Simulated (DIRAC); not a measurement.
**CCSD(T)/dyall-v2z (X2C-1eSO, uncontracted yes, window high 103.1 Eh, window low -41.53 Eh) run of ICl (SMILES ClI)**

We compute the energy of ICl. 

The results are computed with DIRAC 26.1 (patched).

**Experimental background.**

All values here are compiled ones from reference works and refer to the gas.

Thermochemistry gives a small positive enthalpy of formation from the elements. At 298 K it is 17.5 ± 0.1 kJ/mol [2], and another compilation has a standard value of 4.25 kcal/mol [1], about 18 kJ/mol. At 0 K the values are 19.1 ± 0.1 kJ/mol [2] and 4.574 ± 0.025 kcal/mol [3], which agree within their uncertainties. The reference state of iodine is the crystal, so a calculated formation enthalpy also needs the energy of solid iodine; the dissociation energy avoids this.

For dissociation into atoms, compiled thermochemical data give 49.6 kcal/mol at 298 K [4]. This is slightly low for that temperature, where the usual value is a little over 50 kcal/mol. Other compilations give an experimental bond energy of 50.5 kcal/mol [5] and a dissociation energy of 2.16 eV [6], about 50 kcal/mol. A static calculation without spin-orbit coupling overestimates the dissociation energy by roughly 0.35 eV, mostly because it misses the fine-structure lowering of the free iodine atom, and by a further 0.02 eV or so if zero-point energy is omitted.

Ionisation of the molecule requires 10.088 ± 0.01 eV [2].

For the bond length, a compilation based mainly on molecular spectroscopy gives 2.32 Å [7], and another gives 2.3207 Å [8].

Hyperfine structure in the microwave rotational spectrum gives a ³⁵Cl quadrupole coupling constant, eQq/h, of −82.5 MHz [10]; the same magnitude appears in a second compilation [9]. This is an older result, and later work gives about −86 MHz. For ¹²⁷I the compiled magnitude is 2944 MHz [9], also an old value, with later measurements slightly smaller.

Sources

[1] a printed reference work, on standard formation enthalpies of inorganic substances
[2] a printed reference work, on gas-phase ionization energies and ion thermochemistry of chlorine compounds
[3] a printed reference work, on enthalpies of formation of small gas molecules
[4] a printed reference work, on bond dissociation energies of gaseous molecules
[5] a printed reference work, on polar covalence and bond energies of gaseous halides
[6] a printed reference work, on electron affinities and diatomic molecule dissociation energies
[7] a printed reference work, on bond energies and bond lengths of simple molecules
[8] a printed reference work, on bond force constants and lengths of diatomic molecules
[9] a printed reference work, on nuclear quadrupole coupling in diatomic halides
[10] a printed reference work, on nuclear quadrupole coupling constants and chemical bonding

This is context; the session makes no direct comparison.

### Step 1. The system as given

ICl: 2 atoms, total charge 0, spin state singlet. As SMILES, `ClI`. The coordinates come from a GFN2-xTB relaxation.

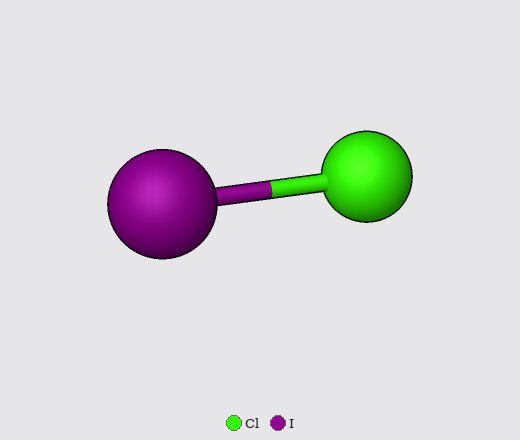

Viewed from a chosen angle; chlorine green, iodine purple.

### Step 2. A single-point energy at CCSD(T)/dyall-v2z (X2C-1eSO, uncontracted yes, window high 103.1 Eh, window low -41.53 Eh)

Contents of mol.mol:

```
DIRAC
ClI
basis from the library
C   2              A
       17.    1
Cl        0.00000000      0.00000000      0.00000000
LARGE BASIS dyall.v2z
       53.    1
I         0.00000000      0.00000000      2.30652000
LARGE BASIS dyall.v2z
FINISH
```

Contents of job.inp:

```
# energy
**DIRAC
.WAVE FUNCTION
**HAMILTONIAN
.X2C
.NOAMFI
**INTEGRALS
*READIN
.UNCONTRACT
**WAVE FUNCTION
.SCF
.RELCCSD
*SCF
.CLOSED SHELL
 70
**MOLTRA
.ACTIVE
energy -41.530 103.10 0.001
**RELCC
.ENERGY
*END OF INPUT
```

The run is started by

```console
$ pam --inp=job.inp --mol=mol.mol --noarch --mw=163 --aw=368
```

What it wrote:

```text
*************************** Hamiltonian defined ***************************
[...]
 * Number of fermion irreps: 1
[...]
It.    1    -4426.497134425      0.00D+00  0.00D+00  0.00D+00               0.03923601s   Atom. scrpot
[...]
It.   16    -7574.984235347      1.32D-10  2.68D-08  8.09D-08   DIIS   9    0.25600000s   LL
[...]
* Convergence after   16 iterations.
[...]
                                   TOTAL ENERGY
                                   ------------
   Charge of molecule : 0
   Electronic energy                        :    -7781.6976680075686
   Other contributions to the total energy
   Nuclear repulsion energy                 :      206.7134326605206
[...]
   Total energy                             :    -7574.9842353470476
[...]
  * Closed shell, f = 1.0000
   -1224.916289515  ( 2)       -192.926750291  ( 2)       -180.904128025  ( 2)       -169.359262866  ( 2)       -105.235529161  ( 2)
     -40.529694688  ( 2)        -35.434402429  ( 2)        -33.198146214  ( 2)        -24.287318607  ( 2)        -23.737360496  ( 2)
     -10.650587616  ( 2)         -8.099279110  ( 2)         -8.027270763  ( 2)         -7.783638854  ( 2)         -5.912230441  ( 2)
      -5.474800018  ( 2)         -2.391796821  ( 2)         -2.307439446  ( 2)         -1.126592472  ( 2)         -0.891610669  ( 2)
[...]
  * Closed shell, f = 1.0000
    -169.358531959  ( 2)        -33.193946880  ( 2)        -24.281139848  ( 2)        -23.734671710  ( 2)         -8.024561384  ( 2)
      -5.464335812  ( 2)         -2.373501997  ( 2)         -2.298002941  ( 2)         -0.504746115  ( 2)         -0.373460156  ( 2)
  * Virtual eigenvalues, f = 0.0000
       0.513819338  ( 2)          0.550554357  ( 2)          0.572545730  ( 2)          0.754842598  ( 2)          0.975916074  ( 2)
[...]
  * Closed shell, f = 1.0000
     -23.729447310  ( 2)         -2.283263690  ( 2)
  * Virtual eigenvalues, f = 0.0000
       0.556161338  ( 2)          0.976465557  ( 2)          2.885719954  ( 2)         10.165267569  ( 2)         30.470211676  ( 2)
      83.747410457  ( 2)        219.925271643  ( 2)        577.208749710  ( 2)       1591.718756305  ( 2)       5028.194012366  ( 2)
[...]
* HOMO - LUMO gap:
    E(LUMO) :     0.00722236 au (symmetry E1 )
  - E(HOMO) :    -0.37346016 au (symmetry E1 )
  ------------------------------------------
    gap     :     0.38068252 au
[...]
* REACMO: Coefficients read from CHECKPOINT  - Total energy: -7574.98423534691574
[...]
 Total charge of the system :              0
[...]
 T1 diagnostic :                               0.006298270800552
[...]
@ Total CCSD energy :                      -7575.845559942407817
@ Total CCSD+T  energy :                   -7575.856719130283636
@ Total CCSD(T) energy :                   -7575.856457893994047
@ Total CCSD-T  energy :                   -7575.856337082415848
[...]
```

Run time: 2.3 min. Hardware: 1 thread of Arm Neoverse V2, shared host; peak memory 0.39 GiB.

### Step 3. What came out

At CCSD(T)/dyall-v2z (X2C-1eSO, uncontracted yes, window high 103.1 Eh, window low -41.53 Eh), 6 core orbitals frozen:

```
                                   quantity           value
                               total energy  -7575.85646 Eh
        HOMO energy (Hartree–Fock orbitals)       -10.16 eV
        LUMO energy (Hartree–Fock orbitals)         0.20 eV
      HOMO–LUMO gap (Hartree–Fock orbitals)        10.36 eV
correlation energy (6 core orbitals frozen)      -872.2 mEh
                             (T) correction      -10.90 mEh
```

What this shows: The triples make up 1.2 % of the correlation energy.
